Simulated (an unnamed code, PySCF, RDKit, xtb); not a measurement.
**Solving C2H6, step by step**

Only the formula C2H6 is given. Aim: find the structure of lowest free energy at 298.15 K, then its properties.

The funnel: GFN2-xTB relaxations, single points with a density functional, relaxations at r2SCAN-D4/def2-SVP, harmonic vibrations, and a last energy at a higher level. All values are calculated.

## (1) Candidates

All bonding patterns within simple valence rules are listed by program: one Lewis structure each, at most two rings and one unusual centre or charged pair. O–O, O–halogen and N–halogen bonds and N–N–N chains are not drawn. That gives 1 candidate.

| label | SMILES | spin |
| --- | --- | --- |
| c252 | CC | singlet |

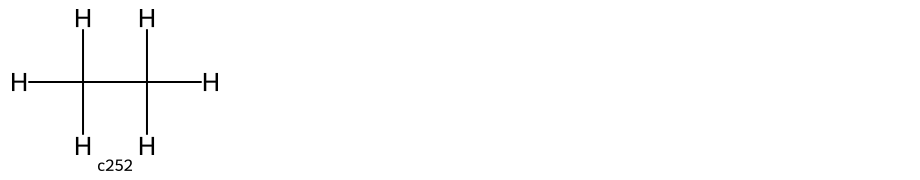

Structural formulas of the candidates.

Candidates are built by distance geometry, with a force field where one applies, in up to four conformers (letters a to d).

## (2) Search with GFN2-xTB

All 1 starts are relaxed the same way. One of them, c252a (enumerated, embedded by distance geometry and MMFF94), in full:

Input file start.xyz:

```xyz
8
c252a
C     -1.507194    -0.526480    -0.871400
C     -2.728522     0.258909    -1.333779
H     -0.990969    -0.931701    -1.744149
H     -0.782267     0.069194    -0.323286
H     -1.808094    -1.362353    -0.261548
H     -3.228406     0.688635    -0.475957
H     -2.350338     1.109660    -1.971305
H     -3.417162    -0.319539    -1.923168
```

The run is started by

```
$ xtb start.xyz --gfn 2 --opt
```

Standard output, shortened:

```text
* xtb version 6.7.1
[...]
          :  # basis functions                  14          :
[...]
          :  # electrons                        14          :
[...]
          :  Hamiltonian                  GFN2-xTB          :
[...]
          :  net charge                          0          :
          :  unpaired electrons                  0          :
[...]
   *** convergence criteria satisfied after 8 iterations ***
[...]
   *** GEOMETRY OPTIMIZATION CONVERGED AFTER 4 ITERATIONS ***
[...]
   *** convergence criteria satisfied after 3 iterations ***
[...]
         ::                     SUMMARY                     ::
         :::::::::::::::::::::::::::::::::::::::::::::::::::::
         :: total energy              -7.336368366978 Eh    ::
         :: gradient norm              0.000855969364 Eh/a0 ::
         :: HOMO-LUMO gap             15.485633076947 eV    ::
         ::.................................................::
         :: SCC energy                -7.453866442594 Eh    ::
         :: -> isotropic ES            0.002037764285 Eh    ::
         :: -> anisotropic ES          0.003094956500 Eh    ::
         :: -> anisotropic XC          0.005382020800 Eh    ::
         :: -> dispersion             -0.002033822703 Eh    ::
         :: repulsion energy           0.117498075616 Eh    ::
         :: add. restraining           0.000000000000 Eh    ::
         :: total charge              -0.000000000000 e     ::
         :::::::::::::::::::::::::::::::::::::::::::::::::::::
[...]
         7        2.0000           -0.4352993             -11.8451 (HOMO)
         8                          0.1337872               3.6405 (LUMO)
[...]
     #   Z          covCN         q      C6AA      α(0)
     1   6          3.750    -0.097    22.415     6.752
     2   6          3.750    -0.097    22.414     6.752
     3   1          0.925     0.032     2.554     2.499
     4   1          0.925     0.032     2.554     2.499
     5   1          0.925     0.032     2.554     2.499
     6   1          0.925     0.032     2.554     2.499
     7   1          0.925     0.032     2.553     2.499
     8   1          0.925     0.032     2.555     2.499
[...]
     #   Z sym  total        # sym  WBO       # sym  WBO       # sym  WBO
 ---------------------------------------------------------------------------
     1   6      3.997 --     2      1.031     3      0.989     5      0.989
                             4      0.989
     2   6      3.997 --     1      1.031     6      0.989     7      0.989
                             8      0.989
     3   1      0.999 --     1      0.989
     4   1      0.999 --     1      0.989
     5   1      0.999 --     1      0.989
     6   1      0.999 --     2      0.989
     7   1      0.999 --     2      0.989
     8   1      0.999 --     2      0.989
 ---------------------------------------------------------------------------
[...]
molecular dipole:
                 x           y           z       tot (Debye)
 q only:       -0.000      -0.000      -0.000
   full:       -0.000      -0.000       0.000       0.001
molecular quadrupole (traceless):
[...]
          | TOTAL ENERGY               -7.336368366978 Eh   |
          | GRADIENT NORM               0.000855969364 Eh/α |
          | HOMO-LUMO GAP              15.485633076947 eV   |
           -------------------------------------------------
[...]
```

## (3) Distinct minima at GFN2-xTB

1 of the 1 relaxations converged. 1 distinct structure remains:

| label | start | SMILES after | spin | energy (kcal/mol) |
| --- | --- | --- | --- | --- |
| c252a | drawn | CC | singlet | 0.0 |

## (4) Single points on the low minima

A choice of the minima (the low ones first, few conformers of a pattern, up to a cap) and the lowest that fell apart get a single point at r2SCAN-D4/def2-SVP on the tight-binding geometry, and one at HF/STO-3G for comparison. The lowest singlets are also tried as triplets at the same geometry (label ending in t). The first, c252a:

Input file input.yaml:

```yaml
crystal:
  periodic: [false, false, false]
  atoms:
    - symbol: C
      position_ang: [-1.502580, -0.538600, -0.888595]
    - symbol: C
      position_ang: [-2.700104, 0.286110, -1.337969]
    - symbol: H
      position_ang: [-0.977267, -0.948220, -1.748006]
    - symbol: H
      position_ang: [-0.804317, 0.073124, -0.321719]
    - symbol: H
      position_ang: [-1.821374, -1.365592, -0.257992]
    - symbol: H
      position_ang: [-3.227740, 0.691590, -0.477445]
    - symbol: H
      position_ang: [-2.382725, 1.114862, -1.966853]
    - symbol: H
      position_ang: [-3.396845, -0.326949, -1.906013]
basis:
  gaussian: {orbitals: def2-SVP}
scf: {lower_state_search: off}
output: {orbitals: {seedname: orbitals}}
hamiltonian: {xc: r2scan, dispersion: d4}
```

The run is started by

```
$ dft run input.yaml --threads 1 --pin off --max-ram 2610MiB --events-out events.jsonl --progress --plain --runs-dir runs
```

Standard output:

```text
Warning: RAYON_NUM_THREADS=1 ignored (pool sized by the plan → 1); use --threads N
Functional definition: r2SCAN
  name "r2SCAN"
  parameter k0 = 0.174
  parameter k1 = 0.065
  parameter a1 = 4.9479
  exchange = r2scan_x(k0 = k0, k1 = k1, a1 = a1)
  correlation = r2scan_c
these checks for a lower state are left out or cut short: stability, starts, cluster_reference, orbital_swaps, neighbouring_geometries, increment
664 factors; their error is unknown
mean field evaluation 1: about -2162.2887 eV, gradient 5.1e1 eV
mean field evaluation 2: about -2158.1280 eV, gradient 6.4e1 eV
mean field evaluation 4: about -2168.9809 eV, gradient 4.9e-1 eV
mean field evaluation 8: about -2168.9561 eV, gradient 5.2e-3 eV
mean field -2168.95610525 eV, -79.7076666965 hartree, gradient 1.5e-6 eV, S^2 0.000000; 0 other end points of the search recorded, 0 dependent functions left out
reference -2168.95611319 eV, -79.7076669884 hartree; 9, 9 occupied and 49, 49 virtual orbitals, 664 factors
Total energy: -2168.97376416 eV, -79.7083156497 hartree
Checks for a lower state left out: stability, starts, cluster_reference, orbital_swaps, neighbouring_geometries, increment
```

Wall time 0.89 s (1 thread of Arm Neoverse V2, shared host).

Relative energies in kcal/mol, each column from its lowest structure that stays in one piece:

| label | SMILES | spin | GFN2-xTB | HF/STO-3G | r2SCAN-D4/def2-SVP |
| --- | --- | --- | --- | --- | --- |
| c252a | CC | singlet | 0.0 | 0.0 | 0.0 |
| c252at | CC | triplet | – | – | 224.9 |

## (5) Refinement at r2SCAN-D4/def2-SVP

2 candidates are relaxed at r2SCAN-D4/def2-SVP (chosen among the lowest in one piece, with other spins of them). The first, c252a:

Input file input.yaml:

```yaml
crystal:
  periodic: [false, false, false]
  atoms:
    - {symbol: C, position_ang: [-1.502580, -0.538600, -0.888595]}
    - {symbol: C, position_ang: [-2.700104, 0.286110, -1.337969]}
    - {symbol: H, position_ang: [-0.977267, -0.948220, -1.748006]}
    - {symbol: H, position_ang: [-0.804317, 0.073124, -0.321719]}
    - {symbol: H, position_ang: [-1.821374, -1.365592, -0.257992]}
    - {symbol: H, position_ang: [-3.227740, 0.691590, -0.477445]}
    - {symbol: H, position_ang: [-2.382725, 1.114862, -1.966853]}
    - {symbol: H, position_ang: [-3.396845, -0.326949, -1.906013]}
basis:
  gaussian:
    orbitals: def2-SVP
total_charge: 0
hamiltonian:
  xc: {name: r2SCAN}
  dispersion: d4
relax:
  f_tol: 0.003
scf:
  lower_state_search: "off"
```

The run is started by

```
$ dft run input.yaml --threads 1 --pin off --max-ram 2610MiB --events-out events.jsonl --progress --plain --runs-dir runs
```

Standard output, shortened:

```text
Warning: RAYON_NUM_THREADS=1 ignored (pool sized by the plan → 1); use --threads N
[...]
[... 2 set-up lines as earlier in the session ...]
[...]
664 factors; their error is unknown
[...]
mean field -2168.95610466 eV, -79.7076666751 hartree, gradient 2.7e-6 eV, S^2 0.000000; 0 other end points of the search recorded, 0 dependent functions left out
[...]
reference -2168.95611261 eV, -79.7076669670 hartree; 9, 9 occupied and 49, 49 virtual orbitals, 664 factors
relax step   1: F+E_penalty+E_count = -2168.97375564 eV  Δ(F+E_penalty+E_count) = +0.000e0 eV  max|allowed force component| = 4.520e-1 eV/Å  Δτ_max = 0.0000 Å  (13 SCF iters, accepted)
[...]
relax step   3: F+E_penalty+E_count = -2168.99930850 eV  Δ(F+E_penalty+E_count) = -2.150e-3 eV  max|allowed force component| = 1.310e-2 eV/Å  Δτ_max = 0.0056 Å  (18 SCF iters, accepted)
[...]
relax step   4: F+E_penalty+E_count = -2168.99931725 eV  Δ(F+E_penalty+E_count) = -8.749e-6 eV  max|allowed force component| = 8.446e-4 eV/Å  Δτ_max = 0.0003 Å  (10 SCF iters, accepted)
Total energy: -2168.99932527 eV, -79.7092550033 hartree
Atom 0 at    -1.502322    -0.539365    -0.888995 Å, force    -0.000582     0.000401    -0.000108 eV/Å
Atom 1 at    -2.700914     0.285947    -1.337153 Å, force     0.000536    -0.000410     0.000106 eV/Å
Atom 2 at    -0.956722    -0.960973    -1.748467 Å, force     0.000039     0.000048     0.000831 eV/Å
Atom 3 at    -0.786014     0.067118    -0.311755 Å, force    -0.000055    -0.000803    -0.000240 eV/Å
Atom 4 at    -1.807799    -1.382809    -0.249143 Å, force     0.000724     0.000287    -0.000340 eV/Å
Atom 5 at    -3.246600     0.707433    -0.477676 Å, force     0.000011    -0.000001    -0.000845 eV/Å
Atom 6 at    -2.395428     1.129477    -1.976889 Å, force    -0.000718    -0.000326     0.000301 eV/Å
Atom 7 at    -3.417152    -0.320504    -1.914515 Å, force     0.000045     0.000804     0.000295 eV/Å
Dipole moment:    -0.000000    -0.000000     0.000000 e Å
Checks for a lower state left out: stability, starts, cluster_reference, orbital_swaps, neighbouring_geometries, increment
```

It took 3.9 s on 1 thread of Arm Neoverse V2, shared host.

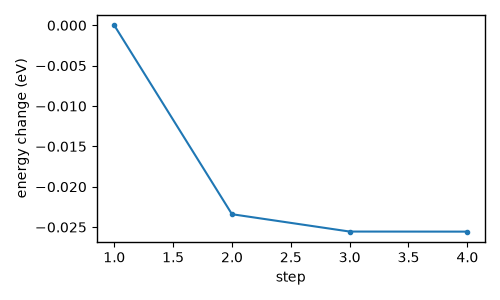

Energy along the run, all evaluated steps.

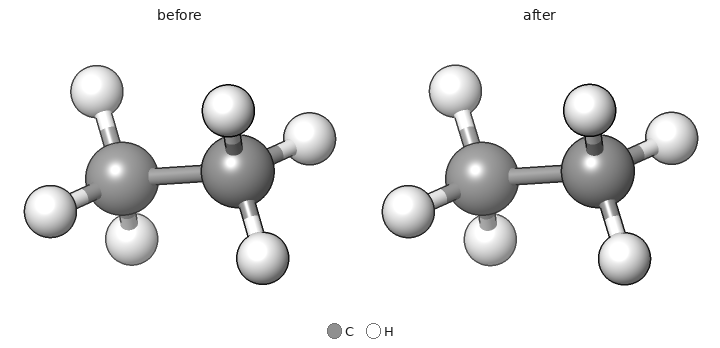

Before and after, at one scale.

After the run. Bond lengths: C1–C2 1.523 Å, C1–H3 1.102 Å, C1–H4 1.102 Å, C1–H5 1.102 Å, C2–H6 1.102 Å, C2–H7 1.102 Å, C2–H8 1.102 Å. Some angles: C1–C2–H6 111.6°, C1–C2–H7 111.6°, C1–C2–H8 111.6°, C2–C1–H3 111.6°, C2–C1–H4 111.6°, C2–C1–H5 111.6°, H6–C2–H7 107.3°, H6–C2–H8 107.3°, H7–C2–H8 107.3°, H3–C1–H4 107.3°.

## (6) After refinement

| label | spin | r2SCAN-D4/def2-SVP (kcal/mol) | r2SCAN-D4/def2-SVP, relaxed (kcal/mol) | time | note |
| --- | --- | --- | --- | --- | --- |
| c252a | singlet | 0.0 | 0.0 | 3.9 s |  |
| c252at | triplet | 224.9 | 102.9 | 2 min | fell apart ([CH2]C.[H]) |

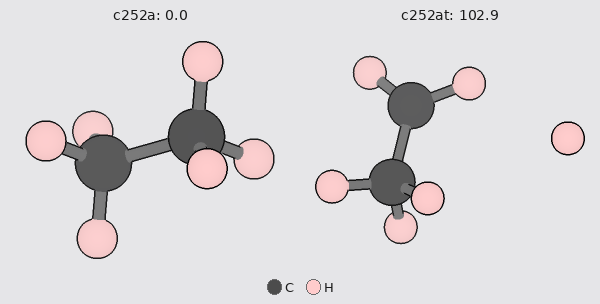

The relaxed structures, with energies at r2SCAN-D4/def2-SVP in kcal/mol.

## (7) Are they minima? Harmonic frequencies

The lowest few in one piece go on as finalists (c252at drops out). Harmonic vibrations at r2SCAN-D4/def2-SVP test each finalist and give the zero-point energy and the thermal terms. The first, c252a:

Input file input.yaml:

```yaml
crystal:
  periodic: [false, false, false]
  atoms:
    - {symbol: C, position_ang: [-1.502322, -0.539365, -0.888995]}
    - {symbol: C, position_ang: [-2.700914, 0.285947, -1.337153]}
    - {symbol: H, position_ang: [-0.956722, -0.960973, -1.748467]}
    - {symbol: H, position_ang: [-0.786014, 0.067118, -0.311755]}
    - {symbol: H, position_ang: [-1.807799, -1.382809, -0.249143]}
    - {symbol: H, position_ang: [-3.246600, 0.707433, -0.477676]}
    - {symbol: H, position_ang: [-2.395428, 1.129477, -1.976889]}
    - {symbol: H, position_ang: [-3.417152, -0.320504, -1.914515]}
basis:
  gaussian: {orbitals: def2-SVP}
magnetization: {spin_polarized: false, initial_magnetization: 0}
hamiltonian: {xc: {name: r2SCAN}, dispersion: d4}
scf: {lower_state_search: "off"}
phonons: {}
```

The run is started by

```
$ dft run input.yaml --threads 1 --pin off --max-ram 2610MiB --events-out events.jsonl --progress --plain --runs-dir runs
```

Standard output, shortened:

```text
Warning: RAYON_NUM_THREADS=1 ignored (pool sized by the plan → 1); use --threads N
[... 2 set-up lines as earlier in the session ...]
[...]
664 factors; their error is unknown
[...]
mean field -2168.98164592 eV, -79.7086052992 hartree, gradient 2.9e-6 eV, S^2 0.000000; 0 other end points of the search recorded, 0 dependent functions left out
[...]
reference -2168.98165395 eV, -79.7086055942 hartree; 9, 9 occupied and 49, 49 virtual orbitals, 664 factors
[...]
664 factors; their error is unknown
mean field -2168.98148888 eV, -79.7085995278 hartree, gradient 1.7e-6 eV, S^2 0.000000; 0 other end points of the search recorded, 0 dependent functions left out
[...]
reference -2168.98149690 eV, -79.7085998227 hartree; 9, 9 occupied and 49, 49 virtual orbitals, 664 factors
[...]
664 factors; their error is unknown
[...]
Atom 1 at    -2.700914     0.285947    -1.337153 Å, force     0.000565    -0.000402     0.000116 eV/Å
Atom 2 at    -0.956722    -0.960973    -1.748467 Å, force     0.000033     0.000055     0.000838 eV/Å
Atom 3 at    -0.786014     0.067118    -0.311755 Å, force    -0.000066    -0.000803    -0.000246 eV/Å
Atom 4 at    -1.807799    -1.382809    -0.249143 Å, force     0.000723     0.000280    -0.000333 eV/Å
Atom 5 at    -3.246600     0.707433    -0.477676 Å, force     0.000007     0.000001    -0.000841 eV/Å
Atom 6 at    -2.395428     1.129477    -1.976889 Å, force    -0.000723    -0.000316     0.000294 eV/Å
Atom 7 at    -3.417152    -0.320504    -1.914515 Å, force     0.000033     0.000793     0.000286 eV/Å
Dipole moment:    -0.000000    -0.000000     0.000000 e Å
Vibrations: 326.07 817.62 817.64 1023.17 1202.25 1202.31 1376.24 1407.63 1477.63 1477.64 1478.20 1478.25 3032.13 3032.70 3112.47 3112.50 3134.09 3134.11 cm⁻¹, zero-point energy 2.023587 eV
Checks for a lower state left out: stability, starts, cluster_reference, orbital_swaps, neighbouring_geometries, increment
```

Run time: 21 s. Hardware: 1 thread of Arm Neoverse V2, shared host.

## (8) Zero-point energy and free-energy terms

At 298.15 K and 1 atm, ideal gas, rigid rotor and harmonic oscillator:

| label | SMILES | spin | point group | lowest mode (cm⁻¹) | zero-point (kcal/mol) | G − E (kcal/mol) |
| --- | --- | --- | --- | --- | --- | --- |
| c252a | CC | singlet | D3d | 326 | 46.7 | 33.2 |

## (9) Energies at the top level

Single points at CCSD(T)/def2-TZVPP on the refined geometries decide the order.

c252a, CCSD(T)/def2-TZVPP:

Input file input.yaml:

```yaml
crystal:
  periodic: [false, false, false]
  atoms:
    - symbol: C
      position_ang: [-1.502322, -0.539365, -0.888995]
    - symbol: C
      position_ang: [-2.700914, 0.285947, -1.337153]
    - symbol: H
      position_ang: [-0.956722, -0.960973, -1.748467]
    - symbol: H
      position_ang: [-0.786014, 0.067118, -0.311755]
    - symbol: H
      position_ang: [-1.807799, -1.382809, -0.249143]
    - symbol: H
      position_ang: [-3.246600, 0.707433, -0.477676]
    - symbol: H
      position_ang: [-2.395428, 1.129477, -1.976889]
    - symbol: H
      position_ang: [-3.417152, -0.320504, -1.914515]
basis:
  gaussian:
    orbitals: def2-TZVPP
correlation:
  method: ccsd_t
  frozen_orbitals: {C: 1, H: 0}
```

The run is started by

```
$ dft run input.yaml --threads 1 --pin off --max-ram 2610MiB --events-out events.jsonl --progress --plain --runs-dir runs
```

Standard output, shortened:

```text
Warning: RAYON_NUM_THREADS=1 ignored (pool sized by the plan → 1); use --threads N
Functional definition: HF
  name "HF"
[...]
823 factors; integrals over basis functions are off by at most 1.1e-3 eV
[...]
mean field -2156.79648597 eV, -79.2608089301 hartree, gradient 1.4e-6 eV, S^2 0.000000; 0 other end points of the search recorded, 0 dependent functions left out
2 core orbitals not correlated: weight in the atoms' cores, before any rotation towards them, 1.000 or more for the frozen orbitals, at most 0.000 for the correlated occupied ones
reference -2156.79648597 eV, -79.2608089301 hartree; 7, 7 occupied and 137, 137 virtual orbitals, 823 factors
second order -10.05040984 eV of doubles, -0.00000000 eV of singles
cycle   1  -10.62036600 eV  change   -5.7e-1 eV  update   5.8e-2
[...]
cycle   8  -10.90736906 eV  change   -4.8e-6 eV  update   4.9e-6
perturbative correction -0.36610657 eV, -0.0134541682 hartree
Total energy: -2168.06996159 eV, -79.6751015179 hartree
```

Run time: 6.6 s. Hardware: 1 thread of Arm Neoverse V2, shared host; peak memory 0.67 GiB.

## (10) Putting it together

Energies in kcal/mol from c252a; G adds the thermal terms to the CCSD(T)/def2-TZVPP energy. The columns left of the relaxed level are at the tight-binding geometries.

| label | SMILES | spin | GFN2-xTB | HF/STO-3G | r2SCAN-D4/def2-SVP | r2SCAN-D4/def2-SVP, relaxed | HF/def2-TZVPP | MP2/def2-TZVPP | CCSD(T)/def2-TZVPP | G | share at equilibrium | T1 |
| --- | --- | --- | --- | --- | --- | --- | --- | --- | --- | --- | --- | --- |
| c252a | CC | singlet | 0.0 | 0.0 | 0.0 | 0.0 | 0.0 | 0.0 | 0.0 | 0.0 | 100.0 % | 0.008 |

Lowest found: c252a, `CC`, a singlet of point group D3d. Bond lengths: C1–C2 1.523 Å, C1–H3 1.102 Å, C1–H4 1.102 Å, C1–H5 1.102 Å, C2–H6 1.102 Å, C2–H7 1.102 Å, C2–H8 1.102 Å. Some angles: C1–C2–H6 111.6°, C1–C2–H7 111.6°, C1–C2–H8 111.6°, C2–C1–H3 111.6°, C2–C1–H4 111.6°, C2–C1–H5 111.6°, H6–C2–H7 107.3°, H6–C2–H8 107.3°, H7–C2–H8 107.3°, H3–C1–H4 107.3°.

```xyz
8

C    -1.5023   -0.5394   -0.8890
C    -2.7009    0.2859   -1.3372
H    -0.9567   -0.9610   -1.7485
H    -0.7860    0.0671   -0.3118
H    -1.8078   -1.3828   -0.2491
H    -3.2466    0.7074   -0.4777
H    -2.3954    1.1295   -1.9769
H    -3.4172   -0.3205   -1.9145
```

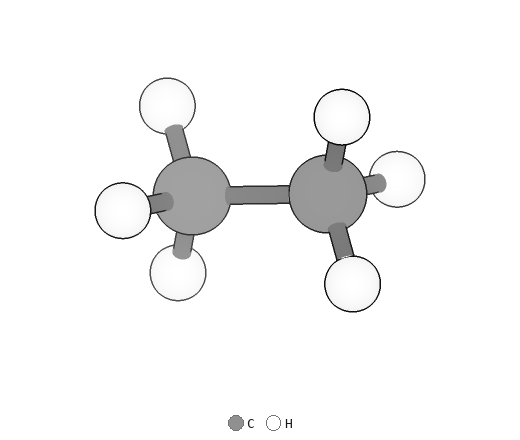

The lowest structure found, seen from a chosen angle (carbon grey, hydrogen white).

## (11) Density, orbitals and dipole (PBE0/def2-TZVPD)

input.yaml: that of step 9 with these lines changed.

```diff
@@ -21,5 +21,5 @@
   gaussian:
-    orbitals: def2-TZVPP
-correlation:
-  method: ccsd_t
-  frozen_orbitals: {C: 1, H: 0}
+    orbitals: def2-TZVPD
+hamiltonian:
+  xc: {name: PBE0}
+output: {forces: true, orbitals: {seedname: orbitals}}
```

The run is started by

```
$ dft run input.yaml --threads 1 --pin off --max-ram 2610MiB --events-out events.jsonl --progress --plain --runs-dir runs
```

Standard output, shortened:

```text
Warning: RAYON_NUM_THREADS=1 ignored (pool sized by the plan → 1); use --threads N
Functional definition: PBE0
  name "PBE0"
[...]
654 factors; their error is unknown
[...]
mean field -2170.10993821 eV, -79.7500692757 hartree, gradient 3.9e-6 eV, S^2 0.000000; 0 other end points of the search recorded, 0 dependent functions left out
[...]
reference -2170.10996898 eV, -79.7500704067 hartree; 9, 9 occupied and 119, 119 virtual orbitals, 654 factors
Total energy: -2170.10996898 eV, -79.7500704067 hartree
Atom 0 at    -1.502322    -0.539365    -0.888995 Å, force     0.163555    -0.112624     0.061215 eV/Å
Atom 1 at    -2.700914     0.285947    -1.337153 Å, force    -0.163563     0.112613    -0.061215 eV/Å
Atom 2 at    -0.956722    -0.960973    -1.748467 Å, force    -0.159095     0.121766     0.222551 eV/Å
Atom 3 at    -0.786014     0.067118    -0.311755 Å, force    -0.204382    -0.150961    -0.158452 eV/Å
Atom 4 at    -1.807799    -1.382809    -0.249143 Å, force     0.066644     0.233594    -0.175092 eV/Å
Atom 5 at    -3.246600     0.707433    -0.477676 Å, force     0.159154    -0.121683    -0.222554 eV/Å
Atom 6 at    -2.395428     1.129477    -1.976889 Å, force    -0.066645    -0.233649     0.175029 eV/Å
Atom 7 at    -3.417152    -0.320504    -1.914515 Å, force     0.204334     0.150945     0.158519 eV/Å
Dipole moment:    -0.000000    -0.000000     0.000000 e Å
```

Run time: 2 s. Hardware: 1 thread of Arm Neoverse V2, shared host.

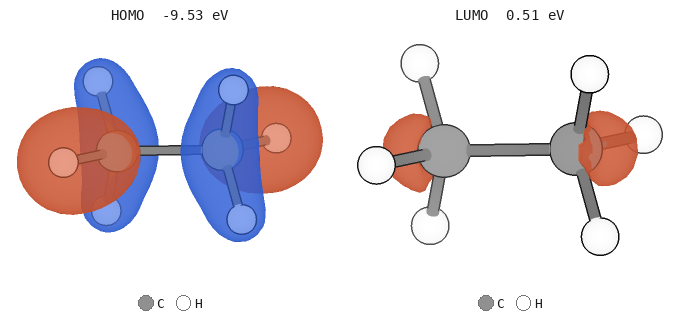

Frontier orbitals of this run, surfaces at ±0.2 Å^-3/2.

[end of part 1 of 2]
